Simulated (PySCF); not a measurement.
# NClO (SMILES O=NCl) at 6 levels

Wanted: a comparison of 6 runs (B3LYP/6-31G*, B2PLYP/cc-pVTZ, B3LYP/cc-pVTZ, CAM-B3LYP/cc-pVTZ, M06-2X/cc-pVTZ, SCS-MP2/cc-pVTZ) of NClO. 

The calculation is run with PySCF 2.14.0.

1 further run of the same task is left out (set aside as unsound or not needed).

**Experimental background.**

Nitrosyl chloride is a bent triatomic molecule in which nitrogen is the central atom, bonded to oxygen and to chlorine. The properties below refer to the gas and are compiled values from reference works.

The Cl–N–O angle is 113.3° in the r0 structure, which is an effective geometry for the ground vibrational level [6]. The rotational constants of that level are A0 = 2.849 cm⁻¹, B0 = 0.191 cm⁻¹ and C0 = 0.179 cm⁻¹ [6]. Since B0 and C0 differ by only 0.012 cm⁻¹ while A0 is some fifteen times larger, the molecule is a near-prolate asymmetric top. Its total dipole moment is 1.9 D [5], and its first ionisation energy is 10.87 ± 0.01 eV [4].

The enthalpy of formation of the gas from the elements is 51.71 kJ/mol at 298.15 K [1]; a second work lists the standard value as 51.7 kJ/mol [3]. For the ideal gas at 0 K it is 12.83 ± 0.2 kcal/mol [2], or about 54 kJ/mol. The difference of about 2 kJ/mol between the two temperatures is in line with the heat contents involved, as the elements together take up slightly more heat on warming than the compound does. Zero-point motion makes the 0 K enthalpy higher, by roughly 0.7 kcal/mol, than the static energy difference between the molecule and its elements.

Sources

[1] a printed reference work, on standard thermodynamic data of inorganic substances
[2] a printed reference work, on enthalpies of formation of small gas molecules
[3] a printed reference work, on standard thermodynamic properties of inorganic substances
[4] a printed reference work, on gas-phase ionization energies and ion thermochemistry of chlorine compounds
[5] a printed reference work, on dielectric and surface properties of inorganic substances
[6] a printed reference work, on rotational constants and geometry of small molecules

This is context; the session makes no direct comparison.

## (1) The structure to begin with

The species is NClO (3 atoms), meant as a singlet with charge 0. As SMILES, `O=NCl`. Geometry: relaxed at PBE0-D4/def2-TZVP.

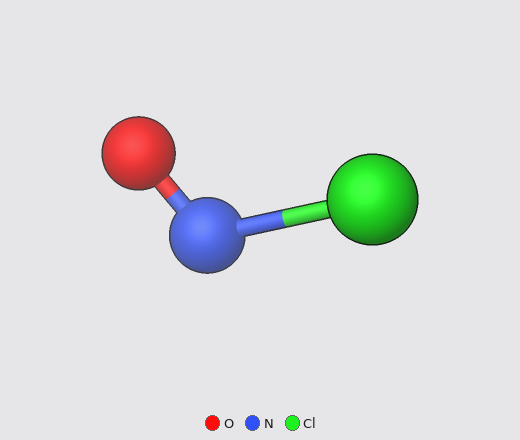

The structure, seen from a chosen angle (oxygen red, nitrogen blue, chlorine green).

## (2) The energy at B3LYP/6-31G(d) (spherical functions) (run 1)

mol.xyz reads:

```xyz
3

O      1.000080    -0.338330     0.513880
N      0.052050    -0.599550    -0.035840
Cl    -1.052130     0.937900    -0.478040
```

input.py reads:

```python
from pyscf import gto, dft

system = gto.Mole()
system.atom = 'mol.xyz'
system.spin = 0
system.basis = '6-31g*'
system.verbose = 3
system.max_memory = 1860
system.charge = 0
system.build()

myscf = dft.RKS(system, xc='b3lyp')
myscf.grids.level = 5
myscf.conv_tol = 1e-10
myscf.kernel()
if not myscf.converged:
    myscf = myscf.newton().run(myscf.mo_coeff, myscf.mo_occ)

e_tot = myscf.e_tot
print('E = %.10f Eh' % e_tot)
```

On the command line:

```sh
OMP_NUM_THREADS=1 python input.py
```

What it wrote:

```text
converged SCF energy = -590.077608443529
E = -590.0776084435 Eh
```

Run time: 5.4 s. Hardware: 1 thread of Arm Neoverse V1, shared host; peak memory 0.26 GiB.

## (3) A single-point energy at B2PLYP/cc-pVTZ (run 2)

mol.xyz is that of step 2.

input.py reads:

```python
# nitrosyl chloride
from pyscf import gto, dft, mp

system = gto.M(
    atom='mol.xyz',
    verbose=4,
    max_memory=1860,
    basis='cc-pvtz',
    spin=0,
)

mf = dft.RKS(system)
mf.xc = '0.53*HF + 0.47*B88, 0.73*LYP'
mf.grids.level = 5
mf.conv_tol = 1e-10
mf.kernel()
if not mf.converged:
    mf = mf.newton().run(mf.mo_coeff, mf.mo_occ)

pt = mp.MP2(mf, frozen=7).run()
etot = mf.e_tot + 0.27 * pt.e_corr
print('PT2 part  %.8f' % (0.27 * pt.e_corr))
print('Final energy', etot)
```

On the command line:

```sh
OMP_NUM_THREADS=1 python input.py
```

What it wrote:

```text
PySCF version 2.14.0

[... 77 lines left out ...]
converged SCF energy = -589.735493456063
[... 1 line left out ...]
******** <class 'pyscf.mp.mp2.RMP2'> ********
nocc = 9, nmo = 87
frozen orbitals 7
E(RMP2) = -590.524694072425  E_corr = -0.789200616362077
E(SCS-RMP2) = -590.501738829365  E_corr = -0.766245373302345
E_corr(same-spin) = -0.208610038075555
E_corr(oppo-spin) = -0.580590578286522
PT2 part  -0.21308417
Final energy -589.9485776224803
```

Wall time 12 s (1 thread of Arm Neoverse V1, shared host); peak memory 0.46 GiB.

Runs 3 to 5 aren't shown in full; the table further down has their settings and results.

## (4) The energy at SCS-MP2/cc-pVTZ (run 6)

input.py reads:

```python
from pyscf import gto, scf, mp

mol = gto.M(
    atom='O 1.000080 -0.338330 0.513880; N 0.052050 -0.599550 -0.035840; Cl -1.052130 0.937900 -0.478040',
    verbose=4,
    spin=0,
    max_memory=1860,
    basis='cc-pvtz',
)

mf = scf.RHF(mol)
mf.conv_tol = 1e-10
mf.kernel()
if not mf.converged:
    mf = mf.newton().run(mf.mo_coeff, mf.mo_occ)

pt = mp.MP2(mf, frozen=7).run()
energy = mf.e_tot + 1.2 * pt.e_corr_os + pt.e_corr_ss / 3
print('E(%s) = %.9f' % ('SCS-MP2', energy))
```

On the command line:

```sh
OMP_NUM_THREADS=1 python input.py
```

What it wrote:

```text
PySCF version 2.14.0

[... 63 lines left out ...]
converged SCF energy = -588.769453033613
[... 1 line left out ...]
******** <class 'pyscf.mp.mp2.RMP2'> ********
nocc = 9, nmo = 87
frozen orbitals 7
E(RMP2) = -589.400763969693  E_corr = -0.63131093608037
E(SCS-RMP2) = -589.384493271199  E_corr = -0.615040237586059
E_corr(same-spin) = -0.164461021973521
E_corr(oppo-spin) = -0.466849914106849
E(SCS-MP2) = -589.384493271
```

It took 2.5 s on 1 thread of Arm Neoverse V1, shared host; peak memory 0.22 GiB.

## (5) The series

| run | level | frozen core orbitals | integration grid | energy (Eh) | dipole moment (D) of the reference | HOMO energy (eV) | LUMO energy (eV) | wall time |
| --- | --- | --- | --- | --- | --- | --- | --- | --- |
| 1 | B3LYP/6-31G* (spherical functions) | – | 5 | -590.077608 | 1.86 | -8.24 | -3.78 | 5.4 s |
| 2 | B2PLYP/cc-pVTZ | 7 | 5 | -589.948578 | 1.85 | -9.71 | -1.83 | 12 s |
| 3 | B3LYP/cc-pVTZ | – | 5 | -590.175937 | 1.73 | -8.34 | -3.87 | 12 s |
| 4 | CAM-B3LYP/cc-pVTZ | – | 5 | -590.123526 | 1.81 | -9.87 | -2.32 | 18 s |
| 5 | M06-2X/cc-pVTZ | – | 5 | -590.088915 | 1.85 | -9.81 | -2.29 | 23 s |
| 6 | SCS-MP2/cc-pVTZ | 7 | – | -589.384493 | 1.91 | -11.65 | 1.28 | 2.5 s |

## (6) Summary of results

```
                                          quantity          value
                               run 6: total energy  -589.38449 Eh
       run 6: dipole moment (Hartree–Fock density)         1.91 D
        run 6: HOMO energy (Hartree–Fock orbitals)      -11.65 eV
        run 6: LUMO energy (Hartree–Fock orbitals)        1.28 eV
      run 6: HOMO–LUMO gap (Hartree–Fock orbitals)       12.93 eV
run 6: correlation energy (7 core orbitals frozen)     -615.0 mEh
```

In words: Over runs 1, 2, 3, 4, 5 the dipole moment (its size) runs from 1.73 D (B3LYP/cc-pVTZ) to 1.86 D (B3LYP/6-31G*). Over runs 1, 2, 3, 4, 5 the HOMO–LUMO gap runs from 4.46 eV (B3LYP/cc-pVTZ) to 7.88 eV (B2PLYP/cc-pVTZ). A double hybrid's value is that of its SCF part. Totals of different functionals can't be ranked against each other. All runs together took 72 s, the longest 23 s.
